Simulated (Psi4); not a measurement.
# PO (Phosphorus monoxide): U-wB97X/cc-pVTZ

What is the vertical doublet–quartet gap of PO (Phosphorus monoxide) at U-wB97X/cc-pVTZ? 

The calculation is run with Psi4 1.11.

1 further run of the same task is left out (it didn't finish).

**Experimental background.**

Q: How long is the bond?
A: Ultraviolet spectroscopy gives an equilibrium length $r_e = 1.4759$ Å [6]. An older compiled distance is $147.4$ pm [5]. Another old value, $1.449$ Å [4], is too short: it disagrees with the rotational constant below, whereas $1.4759$ Å fits it.

Q: What is the rotational constant?
A: For $^{31}\mathrm{P}^{16}\mathrm{O}$ in its $X\,^2\Pi$ ground state, the compiled $B_e$ is $0.7337$ cm$^{-1}$ [1].

Q: How far is the ground state split?
A: The two components of $X\,^2\Pi$ lie $223.8$ cm$^{-1}$ apart, an old value read from the heads of electronic bands [8].

Q: How strongly does PO bind an electron?
A: Compiled electron affinities of the neutral radical are $1.092$ eV [3] and $1.11$ eV [2], the latter being the older value. Spin-orbit coupling lowers neutral PO by half the doublet splitting, so a calculation without it overestimates the affinity by roughly $0.01$ eV on this account.

Q: How strong is the bond?
A: The compiled bond energy is $141$ kcal/mol [7]. Zero-point vibration takes up roughly $2$ kcal/mol of the well depth, so a static calculation should give a larger figure than a dissociation energy counted from the lowest vibrational level.

Sources

[1] a printed reference work, on spectroscopic constants of diatomic molecules
[2] a printed reference work, on molecular dipole moments, polarizabilities and electron affinities
[3] a printed reference work, on electron affinities of atoms and small molecules
[4] a printed reference work, on dissociation energies and lengths of chemical bonds
[5] a printed reference work, on bond energies and lengths of gaseous monoxides
[6] a printed reference work, on gas-phase molecular structures of inorganic molecules
[7] a printed reference work, on lone pairs, electronegativity and diatomic bond energies
[8] a printed reference work, on spectroscopic constants of diatomic molecules

The runs below aren't set against these values.

## (1) The system as given

PO: 2 atoms, total charge 0, spin state doublet. As SMILES, `O=[P]`. The coordinates come from a PBE0-D4/def2-TZVP relaxation.

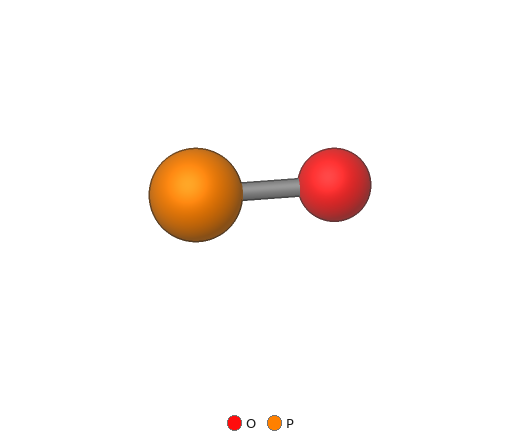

Viewed from a chosen angle; oxygen red, phosphorus orange.

## (2) The energy at U-wB97X/cc-pVTZ

calc.py

```python
import psi4

psi4.set_memory(2200000000)
psi4.set_num_threads(1)
psi4.core.set_output_file('psi4.out', False)

molecule = psi4.geometry("""
0 2
O      0.000000     0.000000    -0.009450
P      0.000000     0.000000     1.464540
units angstrom
symmetry c1
no_reorient
no_com
""")

psi4.set_options({
    'reference': 'uks',
    'puream': True,
    'e_convergence': 1e-09,
    'd_convergence': 1e-08,
    'scf_type': 'pk',
    'dft_radial_points': 99,
    'dft_spherical_points': 590,
    'maxiter': 100,
})

e_tot = psi4.energy("wb97x/cc-pVTZ", molecule=molecule)
print(f'total energy {e_tot:.8f} hartree = {e_tot * 27.211386:.5f} eV')
```

Run with:

```console
python calc.py
```

psi4.out:

```text
[...]
  Running in c1 symmetry.
[...]
  Nuclear repulsion =   43.081204947387704
[...]
  Multiplicity = 2
[...]
  Nalpha       = 12
  Nbeta        = 11
[...]
    Number of basis functions: 64
[...]
   @UKS iter   1:  -416.41855402358715   -4.86745e-01   9.44524e-03 ADIIS/DIIS
[...]
   @UKS iter  14:  -416.55222636291643   -8.01492e-12   6.01229e-09 DIIS
[...]
   @S^2 Observed:                7.556337842E-01
[...]
    Orbital Energies [Eh]
    ---------------------
    Alpha Occupied:
       1A    -77.148009     2A    -19.230030     3A     -6.715102
       4A     -4.879224     5A     -4.873762     6A     -4.871139
       7A     -1.151344     8A     -0.676338     9A     -0.519953
      10A     -0.498741    11A     -0.496818    12A     -0.295203
    Alpha Virtual:
      13A     -0.034104    14A      0.117306    15A      0.315321
      16A      0.346278    17A      0.346467    18A      0.348051
      19A      0.349338    20A      0.393667    21A      0.463164
      22A      0.473801    23A      0.621346    24A      0.761107
      25A      0.762463    26A      0.832701    27A      1.274010
[...]
  @UKS Final Energy:  -416.55222636291643
   => Energetics <=
    Nuclear Repulsion Energy =             43.0812049473877039
    One-Electron Energy =                -660.8417327310968403
    Two-Electron Energy =                 225.0064138645127230
    DFT Exchange-Correlation Energy =     -23.7981124437200258
    Empirical Dispersion Energy =           0.0000000000000000
    VV10 Nonlocal Energy =                  0.0000000000000000
    Total Energy =                       -416.5522263629163717
[...]
 Multipole Moments:
 ------------------------------------------------------------------------------------
     Multipole            Electronic (a.u.)      Nuclear  (a.u.)        Total (a.u.)
 ------------------------------------------------------------------------------------
 L = 1.  Multiply by 2.5417464519 to convert [e a0] to [Debye]
 Dipole X            :          0.0000000            0.0000000            0.0000000
 Dipole Y            :          0.0000000            0.0000000            0.0000000
 Dipole Z            :        -40.5535130           41.3708292            0.8173162
 Magnitude           :                                                    0.8173162
[...]
```

The script printed:

```text
total energy -416.55222636 hartree = -11334.96342 eV
```

It took 7.2 s on 1 thread of Intel Xeon 6975P-C (Granite Rapids), shared host; peak memory 0.64 GiB.

## (3) The quartet: energy and forces at U-wB97X/cc-pVTZ

calc.dat

```
memory 2200 MB

molecule {
  0 4
  O      0.000000     0.000000    -0.009450
  P      0.000000     0.000000     1.464540
  units angstrom
  symmetry c1
  no_reorient
  no_com
}

set reference uks
set puream true
set e_convergence 1e-09
set d_convergence 1e-08
set scf_type pk
set dft_radial_points 99
set dft_spherical_points 590
set maxiter 100

e_tot, wfn = gradient("wb97x/cc-pVTZ", return_wfn=True)
oeprop(wfn, "MAYER_INDICES", "LOWDIN_CHARGES", "MULLIKEN_CHARGES", title="WB97X")
```

Run with:

```console
psi4 -i calc.dat -o calc.out -n 1
```

calc.out:

```text
[...]
  Running in c1 symmetry.
[...]
  Nuclear repulsion =   43.081204947387704
[...]
  Multiplicity = 4
[...]
  Nalpha       = 13
  Nbeta        = 10
[...]
    Number of basis functions: 64
[...]
   @UKS iter   1:  -416.25070130459386   -3.18892e-01   9.14960e-03 DIIS/ADIIS
[...]
   @UKS iter  14:  -416.39300026875986   -5.68434e-13   1.47531e-09 DIIS
[...]
   @S^2 Observed:                3.761933977E+00
[...]
    Orbital Energies [Eh]
    ---------------------
    Alpha Occupied:
       1A    -77.159684     2A    -19.261467     3A     -6.725604
       4A     -4.890604     5A     -4.885031     6A     -4.885031
       7A     -1.194550     8A     -0.729722     9A     -0.561472
      10A     -0.544959    11A     -0.544959    12A     -0.316735
      13A     -0.316735
    Alpha Virtual:
      14A      0.101723    15A      0.309461    16A      0.336389
      17A      0.336389    18A      0.343621    19A      0.343621
      20A      0.371425    21A      0.444082    22A      0.444082
      23A      0.606940    24A      0.746525    25A      0.746525
[...]
  @UKS Final Energy:  -416.39300026875986
   => Energetics <=
    Nuclear Repulsion Energy =             43.0812049473877039
    One-Electron Energy =                -660.3481894007364872
    Two-Electron Energy =                 224.6898122487888827
    DFT Exchange-Correlation Energy =     -23.8158280641999660
    Empirical Dispersion Energy =           0.0000000000000000
    VV10 Nonlocal Energy =                  0.0000000000000000
    Total Energy =                       -416.3930002687598630
[...]
 Multipole Moments:
 ------------------------------------------------------------------------------------
     Multipole            Electronic (a.u.)      Nuclear  (a.u.)        Total (a.u.)
 ------------------------------------------------------------------------------------
 L = 1.  Multiply by 2.5417464519 to convert [e a0] to [Debye]
 Dipole X            :          0.0000000            0.0000000            0.0000000
 Dipole Y            :          0.0000000            0.0000000            0.0000000
 Dipole Z            :        -40.7547748           41.3708292            0.6160544
 Magnitude           :                                                    0.6160544
[...]
  -Total Gradient:
     Atom            X                  Y                   Z
    ------   -----------------  -----------------  -----------------
       1        0.000000000000     0.000000000000     0.098586969218
       2        0.000000000000     0.000000000000    -0.098497135744
[...]
  Mulliken Charges: (a.u.)
   Center  Symbol    Alpha    Beta     Spin     Total
       1     O     4.53756  3.72274  0.81481 -0.26030
       2     P     8.46244  6.27726  2.18519  0.26030
   Total alpha = 13.00000, Total beta = 10.00000, Total charge =  0.00000
  Lowdin Charges: (a.u.)
   Center  Symbol    Alpha    Beta     Spin     Total
       1     O     4.40598  3.60207  0.80391 -0.00805
       2     P     8.59402  6.39793  2.19609  0.00805
  Total alpha = 13.00000, Total beta = 10.00000, Total charge =  0.00000
[...]
```

It took 12 s on 1 thread of Intel Xeon 6975P-C (Granite Rapids), shared host; peak memory 0.65 GiB.

## (4) Summary of results

At U-wB97X/cc-pVTZ:

```
                                        quantity          value
                           doublet: total energy  -416.55223 Eh
                          doublet: dipole moment         2.08 D
     doublet: HOMO energy (highest over α and β)       -8.03 eV
      doublet: LUMO energy (lowest over α and β)       -0.93 eV
                                   doublet: ⟨S²⟩          0.756
                           quartet: total energy  -416.39300 Eh
                          quartet: dipole moment         1.57 D
     quartet: HOMO energy (highest over α and β)       -8.62 eV
      quartet: LUMO energy (lowest over α and β)       -5.39 eV
                                   quartet: ⟨S²⟩          3.762
               quartet: largest force on an atom     5.070 eV/Å
vertical energy of the quartet above the doublet       4.333 eV
```

In words: At this shape the quartet lies 4.33 eV (100 kcal/mol) above the doublet.
